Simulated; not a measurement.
# HgTe (210): surface energy and levels, part 2 of 3

Aim: for HgTe, find the bulk's equilibrium cell, then compute energy, relaxation and work function or band edges of the (210) face.

DFT PBEsol, scalar-relativistic, plane waves, PAW. Earlier steps stand in the parts before.

**6. Single point on the unrelaxed (210) slab**

A dipole layer in the vacuum cancels the field that periodic copies would set up if the slab's two faces differ.

input.yaml reads:

```yaml
crystal:
  lattice:
    - [6.5117726126, 0.0, 0.0]
    - [-3.2558863063, 7.2803831079, 0.0]
    - [0.0, 0.0, 24.4644980403]
  atoms:
    - { symbol: Te, position: [0.6, 0.7, 0.3065666824] }
    - { symbol: Hg, position: [0.7, 0.4, 0.3363256543] }
    - { symbol: Te, position: [0.3, 0.1, 0.3660846263] }
    - { symbol: Hg, position: [0.4, 0.8, 0.3958435982] }
    - { symbol: Te, position: [0.0, 0.5, 0.4256025701] }
    - { symbol: Hg, position: [0.1, 0.2, 0.4553615421] }
    - { symbol: Te, position: [0.7, 0.9, 0.485120514] }
    - { symbol: Hg, position: [0.8, 0.6, 0.514879486] }
    - { symbol: Te, position: [0.4, 0.3, 0.5446384579] }
    - { symbol: Hg, position: [0.5, 0.0, 0.5743974299] }
    - { symbol: Te, position: [0.1, 0.7, 0.6041564018] }
    - { symbol: Hg, position: [0.2, 0.4, 0.6339153737] }
    - { symbol: Te, position: [0.8, 0.1, 0.6636743457] }
    - { symbol: Hg, position: [0.9, 0.8, 0.6934333176] }
basis:
  ecutwfc: 420
kpoints:
  mp_grid: { grid: [6, 5, 1] }
hamiltonian:
  xc: pbesol
scf:
  occupations: { method: gaussian, width: 0.1 }
output:
  forces: true
  eigenvalues: true
  write_density: true
  write_potential: true
  elf: true
  volumetric_format: npy
efield:
  axis: 3
  dipole_correction: true
  ramp_width: 0.04
```

Launch:

```sh
dft run input.yaml --threads 8 --pin off --max-ram 15360MiB --backend cpu --events-out ev --progress --plain --runs-dir out
```

Standard output:

```text
Warning: RAYON_NUM_THREADS=8 ignored (pool sized by the plan → 8); use --threads N
Engine: dft, aarch64-unknown-linux-gnu
Pseudopotentials: kind: paw
Pseudopotential: Te, paw, valence charge 16, recommended cutoff 420 eV (normal), Te.paw
Pseudopotential: Hg, paw, valence charge 20, recommended cutoff 420 eV (normal), Hg.paw
Functional definition: PBEsol
  exchange = pbesol_x
  correlation = pbesol_c
Crystal: 14 atoms, lattice volume = 1159.818 Å³
Basis set: ecut = 420 eV, 22663 PW (Γ), exchange–correlation on 90×108×360 points (8 copies of the dense FFT grid, shifted against one another)
Bands: 152, of which v1, the nominal top of the filled ones, is band 126 counted from 1 (125 counted from 0)
Symmetry: 1 space group operations
Space group: P1 (ITA 1), of the structure as read, at distance tolerance 1.1e-4 Å
k-points: 16 of 30 (time reversal used)
Non-local potential: Te, projectors of the file, l = 0: 2, l = 1: 2, l = 2: 2, l = 3: 2
Non-local potential: Hg, projectors of the file, l = 0: 3, l = 1: 2, l = 2: 2, l = 3: 1
PAW form: soft (Blöchl's): semilocal exchange-correlation on the pseudo side does not see the compensation charge
PAW frozen core: Te, regenerated for the run's functional, and the local potential with it (the file was generated under x = pbe(κ = 0.804, μ = 0.2195149727645171), c = pbe(β = 0.06672455060314922))
PAW frozen core: Hg, regenerated for the run's functional, and the local potential with it (the file was generated under x = pbe(κ = 0.804, μ = 0.2195149727645171), c = pbe(β = 0.06672455060314922))
PAW one-centre angular grid: Te, 590 points (default); XC on 64 Gauss nodes
PAW one-centre angular grid: Hg, 590 points (default); XC on 64 Gauss nodes
Initial density: superposition of atomic densities (neutral atoms: chi_scale 0, normalization atom), corrected by the library's trained network
Initial wavefunctions: pseudopotential atomic-orbital guess
Functional: x = pbesol(κ = 0.804, μ = 0.12345679012345678), c = pbesol(β = 0.046)
SCF iter   1: F=—  HF=-143984.792761 eV  |F-HF|=—  |Δ(HF+E_count)|=         —  Δρ=1.93e-3  dr2=2.20e-1  ethr=1.77e-3  p=0.250 e·Å  D=3.90e-2 V/Å  ΔV_dip=-0.95 eV  dr2_dipole=8.49e-2  V_vac-E_F(+/−)=4.49/5.44 eV  ⟨swp⟩=10.6  Hψ=11767  notcnv=0  defer=170
efield: sawtooth ramp at fractional position 0.9800 (placed from the atoms, in the widest stretch of the axis that holds none; the zero of the levels goes with the place), width 0.0400; the density the first Hamiltonian is built on has a dipole p = 0.250 e·Å; the dipole correction subtracts the counter field D = 3.90e-2 V/Å, which shifts the + side's vacuum level by -0.95 eV against the − side's; the planar-averaged density in the ramp window peaks in size at 9.5e-6 e/Å³
preconditioner: auto → LDOS  [metal: Δε(μ)=0.040 eV  Ē_g=9.635 eV  σ=0.100 eV  W_gap=0.22  n_scr=186 (ndim 8)  ℏωp=12.2 eV  f_vac=0.569  D(μ)=8.82/eV (n_scr^D=34)  β→1.0]
SCF iter   2: F=—  HF=-143984.794313 eV  |F-HF|=—  |Δ(HF+E_count)|=   1.55e-3  Δρ=1.42e-3  dr2=1.27e-1  ethr=8.74e-5  p=0.262 e·Å  D=4.08e-2 V/Å  ΔV_dip=-1.00 eV  dr2_dipole=5.62e-2  V_vac-E_F(+/−)=4.42/5.42 eV  ⟨swp⟩=2.0  Hψ=3935  notcnv=0  defer=287
SCF iter   3: F=—  HF=-143984.785515 eV  |F-HF|=—  |Δ(HF+E_count)|=   8.80e-3  Δρ=4.16e-4  dr2=6.72e-3  ethr=5.03e-5  p=0.260 e·Å  D=4.06e-2 V/Å  ΔV_dip=-0.99 eV  dr2_dipole=1.83e-3  V_vac-E_F(+/−)=4.42/5.41 eV  ⟨swp⟩=2.9  Hψ=4023  notcnv=0  defer=287
SCF iter   4: F=—  HF=-143984.785256 eV  |F-HF|=—  |Δ(HF+E_count)|=   2.59e-4  Δρ=2.89e-4  dr2=2.97e-3  ethr=2.67e-6  p=0.258 e·Å  D=4.03e-2 V/Å  ΔV_dip=-0.99 eV  dr2_dipole=6.78e-4  V_vac-E_F(+/−)=4.41/5.40 eV  ⟨swp⟩=2.1  Hψ=3831  notcnv=0  defer=287
SCF iter   5: F=—  HF=-143984.784976 eV  |F-HF|=—  |Δ(HF+E_count)|=   2.80e-4  Δρ=9.22e-5  dr2=2.62e-4  ethr=1.18e-6  p=0.260 e·Å  D=4.05e-2 V/Å  ΔV_dip=-0.99 eV  dr2_dipole=2.27e-5  V_vac-E_F(+/−)=4.40/5.40 eV  ⟨swp⟩=2.0  Hψ=3639  notcnv=0  defer=287
SCF iter   6: F=—  HF=-143984.784944 eV  |F-HF|=—  |Δ(HF+E_count)|=   3.20e-5  Δρ=4.73e-5  dr2=9.23e-5  ethr=1.04e-7  p=0.260 e·Å  D=4.06e-2 V/Å  ΔV_dip=-0.99 eV  dr2_dipole=1.39e-5  V_vac-E_F(+/−)=4.41/5.40 eV  ⟨swp⟩=2.0  Hψ=3635  notcnv=0  defer=287
SCF iter   7: F=—  HF=-143984.784471 eV  |F-HF|=—  |Δ(HF+E_count)|=   4.73e-4  Δρ=1.64e-5  dr2=1.17e-5  ethr=3.66e-8  p=0.260 e·Å  D=4.06e-2 V/Å  ΔV_dip=-0.99 eV  dr2_dipole=3.77e-7  V_vac-E_F(+/−)=4.40/5.40 eV  ⟨swp⟩=2.0  Hψ=2532  notcnv=0  defer=287
SCF iter   8: F=—  HF=-143984.784471 eV  |F-HF|=—  |Δ(HF+E_count)|=   6.76e-7  Δρ=8.85e-6  dr2=4.18e-6  ethr=4.64e-9  p=0.260 e·Å  D=4.06e-2 V/Å  ΔV_dip=-0.99 eV  dr2_dipole=2.01e-7  V_vac-E_F(+/−)=4.40/5.40 eV  ⟨swp⟩=2.0  Hψ=3640  notcnv=0  defer=287
SCF iter   9: F=—  HF=-143984.784470 eV  |F-HF|=—  |Δ(HF+E_count)|=   1.29e-7  Δρ=5.88e-6  dr2=1.78e-6  ethr=1.66e-9  p=0.260 e·Å  D=4.06e-2 V/Å  ΔV_dip=-0.99 eV  dr2_dipole=1.08e-7  V_vac-E_F(+/−)=4.41/5.40 eV  ⟨swp⟩=2.0  Hψ=3642  notcnv=0  defer=287
SCF iter  10: F=—  HF=-143984.784470 eV  |F-HF|=—  |Δ(HF+E_count)|=   1.52e-7  Δρ=3.50e-6  dr2=6.67e-7  ethr=7.08e-10  p=0.260 e·Å  D=4.06e-2 V/Å  ΔV_dip=-0.99 eV  dr2_dipole=5.19e-8  V_vac-E_F(+/−)=4.41/5.40 eV  ⟨swp⟩=2.0  Hψ=3630  notcnv=0  defer=287
SCF iter  11: F=—  HF=-143984.784470 eV  |F-HF|=—  |Δ(HF+E_count)|=   2.53e-9  Δρ=2.30e-6  dr2=2.07e-7  ethr=2.65e-10  p=0.260 e·Å  D=4.06e-2 V/Å  ΔV_dip=-0.99 eV  dr2_dipole=3.14e-8  V_vac-E_F(+/−)=4.41/5.40 eV  ⟨swp⟩=2.0  Hψ=2717  notcnv=0  defer=287
SCF iter  12: F=-143984.784470 eV  HF=-143984.784470 eV  |F-HF|=6.55e-9  |Δ(HF+E_count)|=   6.90e-8  Δρ=1.23e-6  dr2=4.79e-8  ethr=3.97e-11  p=0.260 e·Å  D=4.06e-2 V/Å  ΔV_dip=-0.99 eV  dr2_dipole=3.04e-9  V_vac-E_F(+/−)=4.41/5.40 eV  ⟨swp⟩=20.4  Hψ=18624  notcnv=0
SCF 1 converged in 12 iterations: F = -143984.784470 eV  dr2 = 4.79e-8
WARN: The output density's exchange-correlation potential varies sharply where the density is thin. Do not read a vacuum level from v_tot or v_xc, or from such a field of the output density. On a cell that repeats whose density bears no net charge and no dipole along the vacuum's axis use v_es (v_loc + v_h of the components); under efield.dipole_correction with no amplitude use v_es + v_field, which holds any external_charges[].barrier, or the levels of the report's work_function block, which leave it out; under a non-zero efield.amplitude the vacuum is tilted and has no level; on a cell that repeats and bears such a dipole with no correction it is tilted too, and efield.dipole_correction with no amplitude gives each side of its ramp a level where efield: is served; in a cell that repeats whose density bears a net charge (total_charge, or a fill off its count) it is curved and has none; of a slab under crystal.periodic whose density bears no net charge use v_es, which has a level on each side, short of where the two are joined; of another it falls or rises all the way out and has none; of a slab beside external_charges read slab_vacuum_level instead, which it has where they leave it neutral. The grid or the basis barely resolves most such structure, and the values can differ between equally converged runs; as a rule a tighter scf.convergence.dr2_threshold does not remove it. Where the density itself ripples (under the LDA too) a higher basis.ecutwfc lessens it. The files hold the spikes' plane waves up to the density's cutoff. Files: v_tot_of_output_density and the like, and their columns of v_z.tsv (output.write_potential); v_xc_of_output_density and the like, and their columns of v_comp_z.tsv (output.write_potential_components). Measured: with its Gaussian average of σ = 0.25 Å subtracted twice, the exchange-correlation potential is over 0.1 eV at 746 of the grid points where the equally averaged density (valence and model cores) is under 1e-3 e/Å³, and 0.273 eV at the most among them, at an averaged density of 7.3e-4 e/Å³. The input density's (outcome.potential() and, of a run that writes arrays, v_tot and v_xc) is over 0.1 eV, so measured, at 749 points of its own thin density, 0.272 eV at the most. See output.write_potential in the manual, Limitations
SCF converged after 12 iterations
Free energy (F): -143984.784470 eV
Harris-Foulkes:  -143984.784470 eV  (|F-HF|=6.55e-9)
Internal energy: -143984.733959 eV  (E = F + TS)
E sigma→0 (E₀):  -143984.759215 eV
Entropy (-TS):   -0.050511 eV (-3.608 meV/atom)
Fermi energy:    0.558683 eV
Dipole field:    D = 0.040537 V/Å  (p = 0.259822 e·Å, saw-weighted, corrected)
Work function:   Φ+ = 4.4067 eV   Φ− = 5.3984 eV
Levels:          The Fermi level and band energies are counted from a zero that moves with the ramp; work functions are not
--- Per-component energies (eV) ---
  E_band       = -7404.934209
  E_kinetic    = 5485.907069
  E_local      = -202715.564034  (includes V_loc(G=0)·N_el)
  E_nonlocal   = -1620.622709
  E_hartree    = 99881.519731
  E_xc         = -2387.476300
  E_vxc        = -2549.084745  (∫ρ·V_xc dr)
  E_paw        = -100698.224254  (= ΣΔE_a)
  E_vpaw       = -5768.231989  (= ΣTr[D̂ρ^β])
  E_aug_tail   = 0.004985  (compensation charges beyond the density's cutoff)
  E_efield     = 0.005266  (sawtooth field / dipole correction)
  E_vefield    = -0.402639  (∫n·V_field dr)
  E_ewald      = 58064.792020
  E_core_change = 4.924265  (= ΣΔE_core)
  E_smearing   = -0.050511  (= −TS)
  E_closure    = 0.000000  (closes the sum)
  Σ components = -143984.784470   (vs F -143984.784470, Δ=0.00e0)
--- Forces (eV/Å), atoms counted from 1 ---
  atom   1  Te     0.31348665    -0.15953561     0.09152406
  atom   2  Hg    -1.04482803     0.54339868     0.49673746
  atom   3  Te     0.05760634    -0.34965984    -0.12743308
  atom   4  Hg     0.18226922     0.00594693    -0.49909264
  atom   5  Te     0.27457759    -0.08294172     0.17534178
  atom   6  Hg     0.06540188     0.00419513    -0.32419822
  atom   7  Te     0.05069788    -0.05389379     0.21986474
  atom   8  Hg    -0.15191888    -0.01297757    -0.27741478
  atom   9  Te     0.24547251     0.09800295     0.41554349
  atom  10  Hg     0.23260639     0.09355254    -0.12982713
  atom  11  Te     0.34628235    -0.15474259     0.33127111
  atom  12  Hg    -0.37547399    -0.42100773    -0.62420360
  atom  13  Te    -0.02336176     0.19250277     0.60816149
  atom  14  Hg    -0.17278873     0.29714162    -0.35625417
  max |Σ_I F_I| component: 2.94e-5 eV/Å
--- Band table (eV; the first three rows and the last of 16) ---
  k-point 0: bands = ["-114.4966", "-114.4489", "-114.4461", "-114.2648", "-114.2446", "-113.9794", "-113.9777", "-62.9150", "-62.8879", "-62.8868", "-62.8557", "-62.8556", "-62.8455", "-62.8389", "-62.8348", "-62.8335", "-62.6711", "-62.6589", "-62.6547", "-62.6526", "-62.6500", "-62.6306", "-62.3883", "-62.3831", "-62.3793", "-62.3767", "-62.3691", "-62.3564", "-36.5016", "-36.4990", "-36.4812", "-36.4556", "-36.4489", "-36.2769", "-36.2699", "-36.2600", "-36.2409", "-36.2355", "-36.1080", "-36.1056", "-36.0873", "-36.0857", "-36.0813", "-36.0535", "-36.0465", "-36.0339", "-36.0155", "-36.0106", "-35.9948", "-35.9927", "-35.8471", "-35.8104", "-35.7727", "-35.6542", "-35.6541", "-35.5687", "-35.5483", "-35.5273", "-35.1896", "-35.1697", "-35.1449", "-35.0589", "-35.0580", "-11.3140", "-10.9434", "-10.7522", "-10.5927", "-10.4033", "-10.0718", "-9.4143", "-6.7498", "-6.7208", "-6.6853", "-6.6022", "-6.5646", "-6.5394", "-6.5366", "-6.4855", "-6.4764", "-6.3878", "-6.3641", "-6.3453", "-6.3392", "-6.3169", "-6.3076", "-6.2761", "-6.2592", "-6.2197", "-6.1843", "-6.1271", "-6.1078", "-6.0969", "-6.0695", "-6.0638", "-6.0365", "-5.9808", "-5.9114", "-5.8636", "-5.8205", "-5.8182", "-5.7972", "-5.7659", "-5.6680", "-5.5474", "-5.5131", "-4.7898", "-4.6913", "-4.4777", "-4.2140", "-3.8056", "-2.7526", "-2.1773", "-2.1422", "-1.7642", "-1.7121", "-1.6526", "-1.5032", "-1.3832", "-1.2032", "-1.0551", "-0.6574", "-0.3263", "-0.2611", "-0.0385", "0.1726", "0.6491", "0.6921", "1.2144", "1.6526", "2.5099", "2.8408", "3.0941", "3.2928", "3.4189", "3.8600", "4.2028", "4.3853", "4.5688", "4.6636", "5.0222", "5.0668", "5.1497", "5.2691", "5.3041", "5.4812", "5.6531", "5.6987", "5.8605", "5.9892", "6.1338", "6.2175", "6.5961"]
[... 3 lines left out ...]
```

Run time: 69 s. Hardware: 8 threads of Arm Neoverse V2, shared host; peak memory 6.6 GiB.

This gives work function 4.41 eV (top face), 5.40 eV (bottom face); dipole along +c 0.260 e·Å per cell.

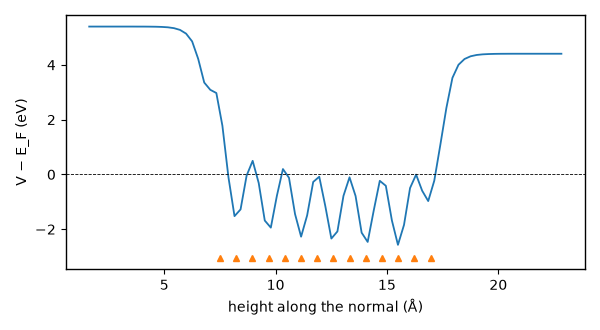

Plane-averaged electrostatic potential energy of an electron across the slab, counted from the Fermi level; triangles mark the atomic planes. The flat parts are the vacuum levels.

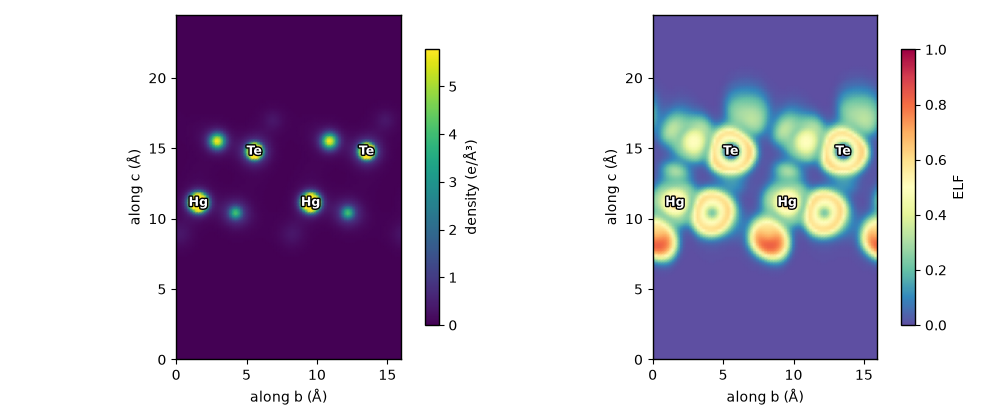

Density (left) and ELF (right) in a lattice plane of the grid's cell (edges 7.98 and 24.46 Å, at 0.100 of the third edge), which holds Hg and Te. Only atoms in the plane are labelled; the density scale stops at 5.77 e/Å³. Both are smooth fields of the valence electrons: close to the nuclei they are not physical.

The highest ELF values outside the cores: 0.88 beside Te, off the lines to its neighbours, 1.5 Å from Te; 0.58 on the Te–Hg line, 1.2 Å from Te.

[end of part 2 of 3]
